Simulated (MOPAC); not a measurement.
**PH (SMILES [PH]): PM6-DH+**

Aim: the adiabatic ionisation energy of PH at PM6-DH+, from 2 runs. 

The calculation is run with MOPAC 23.2.5.

9 further runs of the same task are left out: 9 set aside as unsound or not needed.

**What is known from experiment.**

The values here are for the free PH radical in the gas phase and its deuterated form PD, all taken from reference works. For the X ³Σ⁻ ground state, an equilibrium P–H bond length of 1.422 Å is tabulated [2]. Rotational analysis of the emission bands of ³¹P²H gives r₀ = 1.429 Å in the same state and 1.461 Å in the excited A ³Π state [3], so the bond lengthens by 0.032 Å on excitation. The r₀ values are effective lengths for the lowest vibrational level and include zero-point motion, which makes them longer than the equilibrium length by roughly 0.01 Å.

The rotational constants B₀, from the electronic emission spectrum, are 8.412 cm⁻¹ (X ³Σ⁻) and 8.025 cm⁻¹ (A ³Π) for ³¹P¹H, and 4.363 and 4.175 cm⁻¹ for the same two states of ³¹P²H [3]. Deuteration nearly halves B₀ because it almost doubles the reduced mass, while the drop from X to A in both isotopologues reflects the longer bond of the excited state. These constants also refer to the lowest vibrational level, and so lie slightly below the equilibrium constants.

The harmonic frequency ωₑ of the ground state is tabulated as 2380 cm⁻¹ [2], but this is an old value, and later measurements give about 2365 cm⁻¹. The electron affinity of the neutral radical is 1.03 eV [1].

Sources

[1] a printed reference work, on molecular dipole moments, polarizabilities and electron affinities
[2] a printed reference work, on ab initio calculations of small molecule properties
[3] a printed reference work, on spectroscopic constants of diatomic molecules

This is context; the session makes no direct comparison.

### Step 1. The structure to begin with

PH: 2 atoms, total charge 0, spin state triplet. SMILES: `[PH]`. All atoms were displaced at random from a relaxed shape. The run starts from this shape.

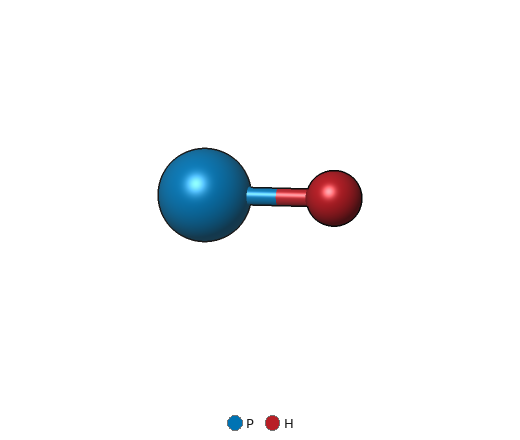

Viewed from a chosen angle; phosphorus blue, hydrogen red.

### Step 2. A geometry optimisation at PM6-DH+

The input, hp.mop:

```
PM6-DH+ EF BONDS UHF TRIPLET MULLIK DISP GNORM=0.01 CYCLES=300 AUX(PRECISION=9) THREADS=1
HP
[PH]
P      0.008300 +1     0.000657 +1    -0.020548 +1
H      0.004543 +1    -0.014945 +1     1.398899 +1
```

The run is started by

```bash
mopac hp.mop
```

hp.out:

```text
MOPAC v23.2.5
PM6-DH+ CALCULATION RESULTS
[...]
 *  GNORM      - EXIT WHEN GRADIENT NORM DROPS BELOW 0.010
[...]
           Empirical Formula: H P  =     2 atoms
      MOLECULAR POINT GROUP   :   C*v
[...]
 CYCLE:     1 TIME:   0.000 TIME LEFT:  2.00D  GRAD.:    32.216 HEAT:  57.48067
[...]
 CYCLE:     5 TIME:   0.000 TIME LEFT:  2.00D  GRAD.:     0.002 HEAT:  57.09567
[...]
     SCF FIELD WAS ACHIEVED
[...]
                              SUM =         57.09567 KCAL/MOL = FINAL HEAT OF FORMATION
          TOTAL ENERGY            =       -153.97536 EV
          ELECTRONIC ENERGY       =       -196.16052 EV
          CORE-CORE REPULSION     =         42.18515 EV
          COSMO AREA              =         58.33 SQUARE ANGSTROMS
          COSMO VOLUME            =         41.28 CUBIC ANGSTROMS
          GRADIENT NORM           =          0.00157          =       0.00111 PER ATOM
          IONIZATION POTENTIAL    =          9.526237 EV
          ALPHA SOMO LUMO (EV)    =         -9.526  3.997
          BETA  SOMO LUMO (EV)    =        -11.243 -0.357
          NO. OF ALPHA ELECTRONS  =          4
          NO. OF BETA  ELECTRONS  =          2
          MOLECULAR WEIGHT        =         31.9817         POINT GROUP:  C*v
[...]
                             CARTESIAN COORDINATES
   1    P        0.008323150     0.000796874    -0.037804549
   2    H        0.004519850    -0.015084874     1.416155549
           Empirical Formula: H P  =     2 atoms
      MOLECULAR POINT GROUP   :   C*v
[...]
              NET ATOMIC CHARGES AND DIPOLE CONTRIBUTIONS
  ATOM NO.   TYPE          CHARGE      No. of ELECS.   s-Pop       p-Pop       d-Pop
    1          P          -0.017407        5.0174     1.88264     3.13166     0.00311
    2          H           0.017407        0.9826     0.98259
 DIPOLE           X         Y         Z       TOTAL
 POINT-CHG.    -0.000    -0.001     0.122     0.122
 HYBRID        -0.003    -0.014     1.304     1.304
 SUM           -0.004    -0.016     1.425     1.425
[...]
                    (S**2)  =    2.003697
[...]
 * JOB ENDED NORMALLY *
[...]
```

It took 0.04 s on 1 thread of Arm Neoverse N1, shared host.

Steps, from the record of the run:

| step | energy from the first frame kept (eV) | largest force (eV/Å) |
| --- | --- | --- |
| 0 | 0.0000 | 0.9878 |
| 1 | -0.0101 | 0.5791 |
| 2 | -0.0167 | 0.0374 |
| 3 | -0.0167 | 0.0018 |
| 4 | -0.0167 | 0.0000 |

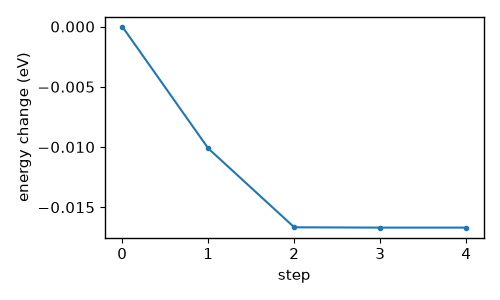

Energy along the run.

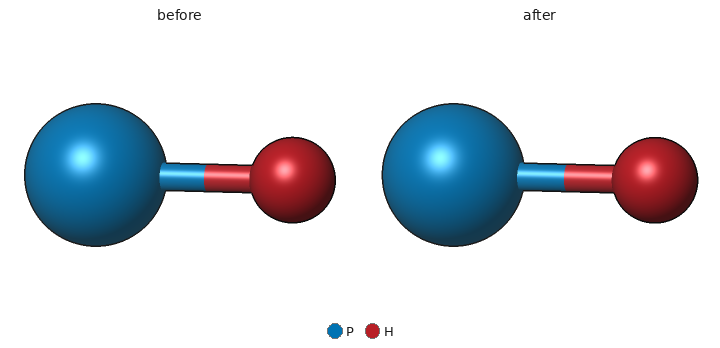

Before and after, at one scale.

After the run. Bond lengths: P1–H2 1.454 Å.

### Step 3. The doublet cation: a structure relaxation at PM6-DH+

The input, run.mop:

```
charge=1 disp doublet cycles=300 uhf gnorm=0.05 pm6-dh+ aux(precision=9) threads=1
HP charge 1

P 0.008323 1 0.000797 1 -0.037805 1
H 0.004520 1 -0.015085 1 1.416156 1
```

The run is started by

```bash
mopac run.mop
```

run.out:

```text
MOPAC v23.2.5
PM6-DH+ CALCULATION RESULTS
[...]
 *  GNORM      - EXIT WHEN GRADIENT NORM DROPS BELOW 0.050
[...]
           Empirical Formula: H P  =     2 atoms
      MOLECULAR POINT GROUP   :   C*v
[...]
 CYCLE:     1 TIME:   0.008 TIME LEFT:  2.00D  GRAD.:     8.991 HEAT:  275.9891
[...]
 CYCLE:     4 TIME:   0.000 TIME LEFT:  2.00D  GRAD.:     0.004 HEAT:  275.9555
[...]
     SCF FIELD WAS ACHIEVED
[...]
                              SUM =        275.95550 KCAL/MOL = FINAL HEAT OF FORMATION
          TOTAL ENERGY            =       -144.48470 EV
          ELECTRONIC ENERGY       =       -186.39010 EV
          CORE-CORE REPULSION     =         41.90539 EV
          COSMO AREA              =         58.40 SQUARE ANGSTROMS
          COSMO VOLUME            =         41.34 CUBIC ANGSTROMS
          GRADIENT NORM           =          0.00446          =       0.00315 PER ATOM
          IONIZATION POTENTIAL    =         16.749534 EV
          ALPHA SOMO LUMO (EV)    =        -16.750 -9.453
          BETA  SOMO LUMO (EV)    =        -18.957 -8.985
          NO. OF ALPHA ELECTRONS  =          3
          NO. OF BETA  ELECTRONS  =          2
          MOLECULAR WEIGHT        =         31.9817         POINT GROUP:  C*v
[...]
                             CARTESIAN COORDINATES
   1    P        0.008328858     0.000833487    -0.043124602
   2    H        0.004514142    -0.015121487     1.421475603
           Empirical Formula: H P  =     2 atoms
      MOLECULAR POINT GROUP   :   C*v
[...]
              NET ATOMIC CHARGES AND DIPOLE CONTRIBUTIONS
  ATOM NO.   TYPE          CHARGE      No. of ELECS.   s-Pop       p-Pop       d-Pop
    1          P           0.931877        4.0681     1.89519     2.16930     0.00363
    2          H           0.068123        0.9319     0.93188
 DIPOLE           X         Y         Z       TOTAL
 POINT-CHG.    -0.001    -0.003     0.258     0.258
 HYBRID        -0.003    -0.013     1.155     1.155
 SUM           -0.004    -0.015     1.412     1.412
[...]
                    (S**2)  =    0.751066
[...]
 * JOB ENDED NORMALLY *
[...]
```

Run time: 0.04 s. Hardware: 1 thread of Arm Neoverse N1, shared host.

Step by step:

| step | energy from the first frame kept (eV) | largest force (eV/Å) |
| --- | --- | --- |
| 0 | 0.0000 | 0.2757 |
| 1 | -0.0011 | 0.1315 |
| 2 | -0.0015 | 0.0030 |
| 3 | -0.0015 | 0.0001 |

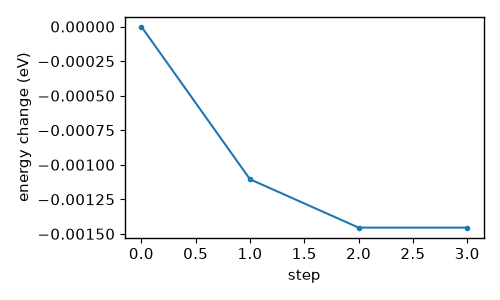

Energy along the run.

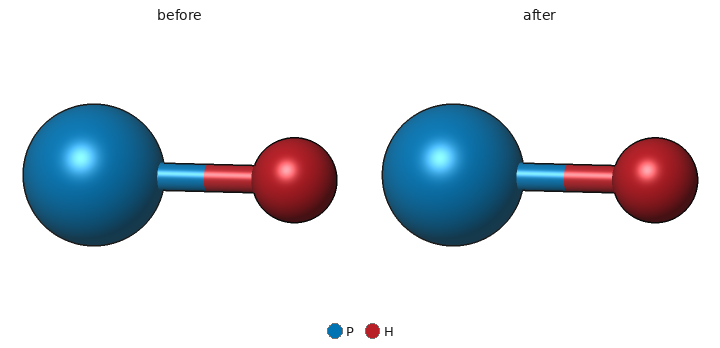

Before and after, at one scale.

After the run. Bond lengths: P1–H2 1.465 Å.

### Step 4. What came out

At PM6-DH+:

| quantity | value |
| --- | --- |
| run 1, PM6-DH+: total energy at the end | -5.65849 Eh |
| run 1, PM6-DH+: dipole moment | 1.43 D |
| run 1, PM6-DH+: HOMO energy (over α and β) | -9.53 eV |
| run 1, PM6-DH+: LUMO energy (over α and β) | -0.36 eV |
| run 1, PM6-DH+: bond length | 1.454 Å |
| run 1, PM6-DH+: dispersion energy | 0.00 kJ/mol |
| run 1, PM6-DH+: heat of formation | 57.1 kcal/mol |
| run 1, PM6-DH+: ⟨S²⟩ | 2.004 |
| doublet cation: total energy at the end | -5.30971 Eh |
| doublet cation: HOMO energy (over α and β) | -16.75 eV |
| doublet cation: LUMO energy (over α and β) | -9.45 eV |
| doublet cation: bond length | 1.465 Å |
| doublet cation: dispersion energy | 0.00 kJ/mol |
| doublet cation: heat of formation | 276.0 kcal/mol |
| doublet cation: ⟨S²⟩ | 0.751 |
| adiabatic ionisation energy (to the doublet cation, no zero-point term) | 9.491 eV |

In words: The adiabatic ionisation energy (to the doublet cation, no zero-point term) is 9.49 eV (916 kJ/mol). The optimisation (run 1, PM6-DH+) took 4 steps and changed the energy by -0.017 eV. The optimisation (doublet cation) took 3 steps and changed the energy by -0.001 eV.
